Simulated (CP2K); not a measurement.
# GFN2-xTB run of CF4 (tetrafluoromethane)

Aim: the energy change on altering one bond length of CF4 (tetrafluoromethane) at GFN2-xTB, from 2 runs. 

The results are computed with CP2K 2026.2.

7 further runs of the same task are left out: 5 that didn't finish, 2 set aside as unsound or not needed.

**What is known from experiment.**

Reference works give the enthalpy of formation of the gas from the elements as −933.03 kJ/mol under standard conditions [1] and as −933.2 kJ/mol [2]; a compiled value for 0 K is −927.9 kJ/mol [3]. The last is the closest to a calculated reaction energy, but it still contains zero-point motion. That of the molecule amounts to roughly 45 kJ/mol and is offset only in part by that of the elements.

The mean static polarisability, from the dielectric constant, is compiled as 4.270 × 10⁻⁴⁰ C² m² J⁻¹ [5]. A compiled polarisability volume of 38.38 × 10⁻²⁵ cm³ [6] is the same quantity in other units, and the two agree. A dielectric measurement also takes in the vibrational polarisation, which is large for the strongly polar C–F bonds, so a purely electronic polarisability at fixed nuclei lies lower.

The compiled proton affinity is 529.3 kJ/mol [4]. X-ray photoelectron spectroscopy of the free molecule gave a C 1s binding energy of 301.8 ± 0.2 eV, a compiled value from work of 1970 [7].

Two values are less secure. The compiled F 1s binding energy, 695.0 ± 0.2 eV by the same technique [7], is an old one and lies somewhat below later determinations. The first ionisation energy is compiled as 16.0 eV [8], but CF₄⁺ dissociates promptly to CF₃⁺ and F, so this figure is unsuitable for comparison with an adiabatic energy.

Sources

[1] a printed reference work, on standard thermodynamic data of inorganic and organic substances
[2] a printed reference work, on thermochemical and physical properties of inorganic compounds
[3] a printed reference work, on standard thermodynamic properties of substances
[4] a printed reference work, on gas-phase proton affinities of small molecules
[5] a printed reference work, on molecular polarisabilities and hyperpolarisabilities of small molecules
[6] a printed reference work, on physical properties of adsorbate gases and vapors
[7] a printed reference work, on core-level binding energies of small gas molecules
[8] a printed reference work, on ionization and energy loss in detector gases

The runs below aren't set against these values.

## Step 1: The system as given

The species is CF4 (5 atoms), meant as a singlet with charge 0. SMILES: `FC(F)(F)F`. Geometry: relaxed at PBE0-D4/def2-TZVP.

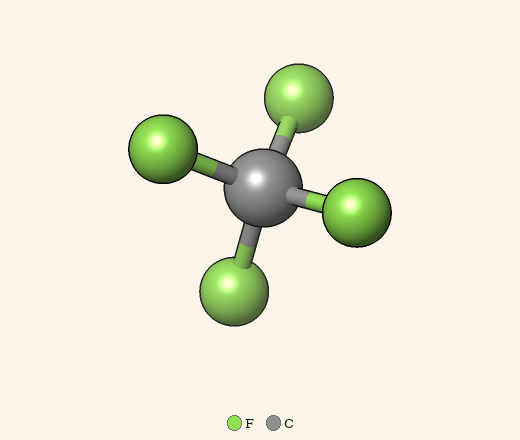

Viewed from a chosen angle; fluorine green, carbon grey.

## Step 2: A single-point energy at GFN2-xTB

The input, molecule.xyz:

```xyz
5

F     -0.850100     0.025300     0.989500
C      0.010000    -0.014700    -0.008300
F      1.157500    -0.501300     0.420100
F     -0.464000    -0.786000    -0.966200
F      0.196600     1.203000    -0.476700
```

The input, mol.inp:

```
&GLOBAL
  PROJECT_NAME mol
  RUN_TYPE ENERGY
  PRINT_LEVEL MEDIUM
&END GLOBAL

&FORCE_EVAL
  METHOD Quickstep
  &DFT
    &QS
      METHOD XTB
      EPS_DEFAULT 1.0E-10
      &XTB
        GFN_TYPE TBLITE
        &TBLITE
          METHOD GFN2
        &END TBLITE
        CHECK_ATOMIC_CHARGES F
      &END XTB
    &END QS
    &POISSON
      PERIODIC NONE
      POISSON_SOLVER ANALYTIC
    &END POISSON
    &SCF
      SCF_GUESS ATOMIC
      EPS_SCF 1.0E-06
      MAX_SCF 150
      ADDED_MOS 2
      &DIAGONALIZATION
        ALGORITHM STANDARD
      &END DIAGONALIZATION
      &MIXING
        METHOD DIRECT_P_MIXING
        ALPHA 0.4
      &END MIXING
      &SMEAR ON
        METHOD FERMI_DIRAC
        ELECTRONIC_TEMPERATURE [K] 300
      &END SMEAR
    &END SCF
    &PRINT
      &MOMENTS
        PERIODIC F
        REFERENCE COM
        MAX_MOMENT 1
      &END MOMENTS
      &MO ON
        ENERGIES T
        OCCUPATION_NUMBERS T
        NDIGITS 6
        &EACH
          QS_SCF 0
        &END EACH
        ADD_LAST NUMERIC
      &END MO
      &HIRSHFELD OFF
      &END HIRSHFELD
    &END PRINT
  &END DFT
  &SUBSYS
    &CELL
      ABC 14 14 14
      PERIODIC NONE
    &END CELL
    &TOPOLOGY
      COORD_FILE_NAME molecule.xyz
      COORD_FILE_FORMAT XYZ
      &CENTER_COORDINATES
      &END CENTER_COORDINATES
    &END TOPOLOGY
  &END SUBSYS
&END FORCE_EVAL
```

Started as:

```console
$ OMP_NUM_THREADS=1 cp2k.psmp -i mol.inp > mol.out 2>&1
```

The program printed:

```text
CP2K| version string:                                       CP2K version 2026.2
[...]
 GLOBAL| Method name                                                        CP2K
[...]
 GLOBAL| Run type                                                         ENERGY
[...]
                             - Atoms:                                          5
[...]
                             - Spherical basis functions:                     20
[...]
 Number of electrons:                                                         32
[...]
  *** SCF run converged in    10 steps ***
[...]
  Fermi energy:                                                 0.02829816315500
[...]
 TB_DIPOLE| Moment [Debye]         -0.00001747       0.00032883       0.00022943
 TB_DIPOLE| Derivative [a.u.]       0.00000000       0.00000000       0.00000000
[...]
 ENERGY| Total FORCE_EVAL ( QS ) energy [hartree]            -21.078507198673712
[...]
```

It took 0.2 s on 1 thread of Arm Neoverse V2, shared host.

## Step 3: The distorted shape at the same level

The input, molecule.xyz:

```xyz
5

F     -0.707905     0.256682     1.276860
C      0.152195     0.216682     0.279060
F      1.299695    -0.269918     0.707460
F     -0.464000    -0.786000    -0.966200
F      0.338795     1.434382    -0.189340
```

Edit mol.inp of step 2 so:

```diff
@@ -1,3 +1,3 @@
 &GLOBAL
-  PROJECT_NAME mol
+  PROJECT mol
   RUN_TYPE ENERGY
@@ -5,6 +5,7 @@
 &END GLOBAL
-
 &FORCE_EVAL
-  METHOD Quickstep
+  METHOD QUICKSTEP
   &DFT
+    CHARGE 0
+    MULTIPLICITY 1
     &QS
@@ -62,3 +63,3 @@
     &CELL
-      ABC 14 14 14
+      ABC [angstrom] 14 14.2 14.2
       PERIODIC NONE
```

Started as:

```console
$ OMP_NUM_THREADS=1 cp2k.psmp -i mol.inp > mol.out 2>&1
```

The program printed:

```text
CP2K| version string:                                       CP2K version 2026.2
[...]
 GLOBAL| Method name                                                        CP2K
[...]
 GLOBAL| Run type                                                         ENERGY
[...]
                             - Atoms:                                          5
[...]
                             - Spherical basis functions:                     20
[...]
 Number of electrons:                                                         32
[...]
  *** SCF run converged in    13 steps ***
[...]
  Fermi energy:                                                -0.35926526739137
[...]
 TB_DIPOLE| Moment [Debye]          0.50337569       0.81941175       1.01751243
 TB_DIPOLE| Derivative [a.u.]       0.00000000       0.00000000       0.00000000
[...]
 ENERGY| Total FORCE_EVAL ( QS ) energy [hartree]            -21.028644937179070
[...]
```

Wall time 0.2 s (1 thread of Arm Neoverse V2, shared host).

## Step 4: Summary of results

Level: GFN2-xTB.

```
                                                         quantity         value
                                        first shape: total energy  -21.07851 Eh
           first shape: dipole moment (from atomic charges alone)        0.00 D
                                         first shape: HOMO energy     -16.05 eV
                                         first shape: LUMO energy       1.65 eV
                                       first shape: HOMO–LUMO gap      17.70 eV
                                   first shape: dispersion energy  -4.03 kJ/mol
                                    distorted shape: total energy  -21.02864 Eh
       distorted shape: dipole moment (from atomic charges alone)        1.40 D
                                     distorted shape: HOMO energy     -14.39 eV
                                     distorted shape: LUMO energy      -8.90 eV
                                   distorted shape: HOMO–LUMO gap       5.49 eV
                               distorted shape: dispersion energy  -3.99 kJ/mol
energy change with the C2–F4 bond stretched from 1.318 to 1.713 Å      1.357 eV
```

In words: With the C2–F4 bond stretched from 1.318 to 1.713 Å the energy rises by 1.36 eV (131 kJ/mol). The first shape isn't relaxed at this level, so the change isn't measured from a minimum. The dipole (distorted shape) comes from point charges on the atoms alone, without atomic dipoles, so it is partial.
